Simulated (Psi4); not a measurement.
**GeCl2 (SMILES [Cl][Ge][Cl]): HF/3-21G**

What is the vertical ionisation energy of GeCl2 at HF/3-21G? 

The results are computed with Psi4 1.11.

1 further run of the same task is left out (set aside as unsound or not needed).

**What is known from experiment.**

The values below come from reference works and concern the single bent molecule, in the gas except where a matrix is named.

Gas electron diffraction gives a Ge–Cl bond length of 2.183 Å and a Cl–Ge–Cl angle of 100.3° [2]. Both are thermal averages. Vibrational averaging makes the diffraction distance longer than the equilibrium distance r_e, by roughly 0.01 Å here, so it does not allow a direct test of r_e at the level of thousandths of an ångström.

For the ¹A₁ ground state in the gas, the symmetric stretch ν₁ is 391 cm⁻¹ and the bend ν₂ is 159 cm⁻¹ [3]. Raman spectra of the molecule isolated in solid N₂ at 5 K give ν₁ = 390 cm⁻¹ and ν₃ = 362 cm⁻¹ [4]. The ν₃ value thus belongs to a molecule perturbed by its host and is a looser guide to the free one.

The origin T₀₀ of the transition from ¹A₁ to the triplet ³B₁ lies at 22315.0 cm⁻¹ [3]. It connects vibrational ground levels, so its counterpart is an adiabatic singlet–triplet separation with zero-point energies included, not a vertical excitation.

The enthalpy of formation of the gas from the elements at 298 K is −171 ± 5 kJ/mol [1], which allows a check on energies only to within that margin.

Sources

[1] a printed reference work, on enthalpies of formation of free radicals
[2] a printed reference work, on gas-phase molecular structures, bond lengths and angles
[3] a printed reference work, on spectroscopy of triatomic heavy carbene analogs
[4] a printed reference work, on Raman vibrational frequencies of matrix-isolated small molecules

The runs below aren't set against these values.

**1. The system as given**

GeCl2: 3 atoms, total charge 0, spin state singlet. As SMILES, `[Cl][Ge][Cl]`. The shape comes from GFN2-xTB, which is rough for such elements, and wasn't checked as a minimum.

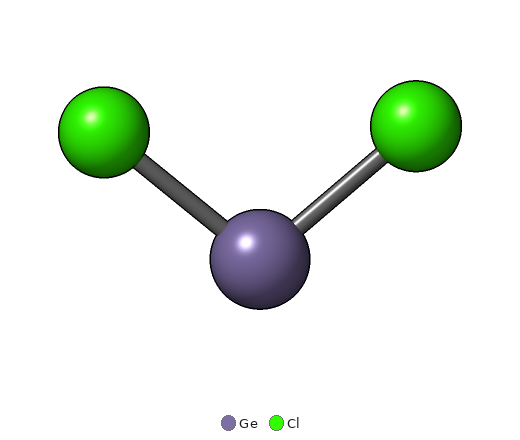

Viewed from a chosen angle; germanium purple, chlorine green.

**2. Energy and gradient at HF/3-21G**

calc.in

```
memory 1600 MB

molecule mol {
  0 1
  Ge
  Cl 1 2.162407
  Cl 1 2.162016 2 99.51574
  symmetry c1
}

set globals {
  basis         3-21G
  reference     rhf
  puream        true
  e_convergence 1e-09
  d_convergence 1e-08
  scf_type      pk
}

e_tot, wfn = gradient("hf", return_wfn=True)
oeprop(wfn, "LOWDIN_CHARGES", "WIBERG_LOWDIN_INDICES", "QUADRUPOLE")
print_variables()
```

Run with:

```
$ psi4 calc.in calc.out -n 1
```

calc.out:

```text
[...]
  Running in c1 symmetry.
[...]
  Nuclear repulsion =  312.606023747845938
[...]
  Multiplicity = 1
[...]
  Nalpha       = 33
  Nbeta        = 33
[...]
    Number of basis functions: 48
[...]
   @RHF iter   1: -2979.74094001517733   -4.17638e+00   1.43744e-02 ADIIS/DIIS
[...]
   @RHF iter  10: -2980.01981925840346   -5.00222e-12   4.02779e-09 DIIS
[...]
    Orbital Energies [Eh]
    ---------------------
    Doubly Occupied:
       1A   -402.784847     2A   -104.108935     3A   -104.108875
       4A    -52.010895     5A    -46.021187     6A    -46.021000
       7A    -46.020421     8A    -10.504677     9A    -10.504603
      10A     -7.967626    11A     -7.967463    12A     -7.964305
      13A     -7.964235    14A     -7.964017    15A     -7.963699
      16A     -7.240329    17A     -5.191527    18A     -5.191079
      19A     -5.187372    20A     -1.641751    21A     -1.640896
      22A     -1.637753    23A     -1.637001    24A     -1.634455
      25A     -1.131123    26A     -1.095647    27A     -0.682347
      28A     -0.530997    29A     -0.513888    30A     -0.502772
      31A     -0.471672    32A     -0.458908    33A     -0.393681
[...]
  @RHF Final Energy: -2980.01981925840346
   => Energetics <=
    Nuclear Repulsion Energy =            312.6060237478459385
    One-Electron Energy =               -4771.9317189539060564
    Two-Electron Energy =                1479.3058759476568866
    Total Energy =                      -2980.0198192584030039
[...]
  -Total Gradient:
     Atom            X                  Y                   Z
    ------   -----------------  -----------------  -----------------
       1       -0.034555119125    -0.029104648885     0.000000000000
       2       -0.002102196268     0.037381242602    -0.000000000000
       3        0.036657315587    -0.008276593664    -0.000000000000
[...]
 Multipole Moments:
 ------------------------------------------------------------------------------------
     Multipole            Electronic (a.u.)      Nuclear  (a.u.)        Total (a.u.)
 ------------------------------------------------------------------------------------
 L = 1.  Multiply by 2.5417464519 to convert [e a0] to [Debye]
 Dipole X            :          4.8901973           -3.8556825            1.0345148
 Dipole Y            :          4.1405247           -3.2638742            0.8766505
 Dipole Z            :          0.0000000            0.0000000            0.0000000
 Magnitude           :                                                    1.3560004
 L = 2.  Multiply by 1.3450342976 to convert [e a0^2] to [Debye ang]
 Quadrupole XX       :       -241.5727948          205.1441533          -36.4286416
 Quadrupole XY       :        108.6895993         -106.2581055            2.4314938
[...]
```

Wall time 1.4 s (1 thread of Intel Xeon 6975P-C (Granite Rapids), shared host); peak memory 0.2 GiB.

**3. The doublet cation**

calc.py

```python
import psi4

psi4.set_memory(1600000000)
psi4.set_num_threads(1)
psi4.core.set_output_file('cl2ge.out', False)

mol = psi4.geometry("""
1 2
Ge     0.00924076    -0.01343595    -1.75967517
Cl     3.11396630    -0.03556465     0.89710968
Cl    -3.12320706     0.04900060     0.86256549
units au
symmetry c1
no_reorient
no_com
""")

psi4.set_options(dict(reference='uhf', puream=True, e_convergence=1e-09, d_convergence=1e-08, scf_type='pk', maxiter=200))

e_tot, wfn = psi4.gradient("hf/3-21G", molecule=mol, return_wfn=True)
psi4.oeprop(wfn, "QUADRUPOLE", "LOWDIN_CHARGES", "WIBERG_LOWDIN_INDICES", title="HF")
print('gradient / Eh bohr^-1')
print(e_tot.np.round(6))
print(f'energy = {wfn.energy():.10f} Eh')
for k, v in sorted(psi4.core.scalar_variables().items()):
    print(f'{k:45s} {v:18.10f}')
```

Run with:

```
$ python calc.py
```

cl2ge.out, cut to the lines that bear on the results:

```text
[...]
  Running in c1 symmetry.
[...]
  Nuclear repulsion =  312.606018086892789
[...]
  Multiplicity = 2
[...]
  Nalpha       = 33
  Nbeta        = 32
[...]
    Number of basis functions: 48
[...]
   @UHF iter   1: -2979.37377899949979   -3.80922e+00   1.46354e-02 DIIS/ADIIS
[...]
   @UHF iter  15: -2979.65185091025296   -2.27374e-12   6.88480e-09 DIIS
[...]
   @S^2 Observed:                7.797184668E-01
[...]
  @UHF Final Energy: -2979.65185091025296
   => Energetics <=
    Nuclear Repulsion Energy =            312.6060180868927887
    One-Electron Energy =               -4754.4294908445708643
    Two-Electron Energy =                1462.1716218474252855
    Total Energy =                      -2979.6518509102529606
  UHF NO Occupations:
  HONO-2 :   31  A 1.9930952
  HONO-1 :   32  A 1.9921687
[...]
  -Total Gradient:
     Atom            X                  Y                   Z
    ------   -----------------  -----------------  -----------------
       1       -0.000043384096    -0.000046057244    -0.006166969097
       2       -0.019508755356     0.000288070114     0.003007377035
       3        0.019552139430    -0.000242012870     0.003159592033
[...]
 Multipole Moments:
 ------------------------------------------------------------------------------------
     Multipole            Electronic (a.u.)      Nuclear  (a.u.)        Total (a.u.)
 ------------------------------------------------------------------------------------
 L = 1.  Multiply by 2.5417464519 to convert [e a0] to [Debye]
 Dipole X            :         -0.1270664            0.1386114            0.0115450
 Dipole Y            :          0.1848351           -0.2015393           -0.0167042
 Dipole Z            :         24.2075204          -26.3951276           -2.1876072
 Magnitude           :                                                    2.1877014
 L = 2.  Multiply by 1.3450342976 to convert [e a0^2] to [Debye ang]
 Quadrupole XX       :       -361.1283488          330.6732763          -30.4550725
 Quadrupole XY       :          4.5265977           -4.4883375            0.0382602
[...]
```

The script printed:

```text
gradient / Eh bohr^-1
[[-4.3000e-05 -4.6000e-05 -6.1670e-03]
 [-1.9509e-02  2.8800e-04  3.0070e-03]
 [ 1.9552e-02 -2.4200e-04  3.1600e-03]]
energy = -2979.6518509103 Eh
CURRENT ENERGY                                  -2979.6518509103
CURRENT REFERENCE ENERGY                        -2979.6518509103
DD SOLVATION ENERGY                                 0.0000000000
HF KINETIC ENERGY                                2980.3142652975
HF POTENTIAL ENERGY                             -5959.9661162078
HF TOTAL ENERGY                                 -2979.6518509103
HF VIRIAL RATIO                                     1.9997777367
NUCLEAR REPULSION ENERGY                          312.6060180869
ONE-ELECTRON ENERGY                             -4754.4294908446
PCM POLARIZATION ENERGY                             0.0000000000
PE ENERGY                                           0.0000000000
SCF ITERATION ENERGY                            -2979.6518509103
SCF ITERATIONS                                     15.0000000000
SCF TOTAL ENERGY                                -2979.6518509103
TWO-ELECTRON ENERGY                              1462.1716218474
```

Run time: 1.5 s. Hardware: 1 thread of Intel Xeon 6975P-C (Granite Rapids), shared host; peak memory 0.2 GiB.

**4. Summary of results**

At HF/3-21G:

| quantity | value |
| --- | --- |
| singlet GeCl2: total energy | -2980.01982 Eh |
| singlet GeCl2: dipole moment | 3.45 D |
| singlet GeCl2: HOMO energy | -10.71 eV |
| singlet GeCl2: LUMO energy | -0.55 eV |
| singlet GeCl2: HOMO–LUMO gap | 10.16 eV |
| singlet GeCl2: largest force on an atom | 2.323 eV/Å |
| doublet cation: total energy | -2979.65185 Eh |
| doublet cation: HOMO energy (highest over α and β) | -18.48 eV |
| doublet cation: LUMO energy (lowest over α and β) | -9.31 eV |
| doublet cation: ⟨S²⟩ | 0.780 |
| doublet cation: largest force on an atom | 1.019 eV/Å |
| vertical ionisation energy (to the doublet cation) | 10.013 eV |

What this shows: The vertical ionisation energy comes to 10.01 eV (231 kcal/mol). The largest force (singlet GeCl2) is 2.32 eV/Å: the shape isn't a stationary point for this species at this level. −ε(HOMO) before ionisation, 10.71 eV, is 0.70 eV above this ionisation energy.
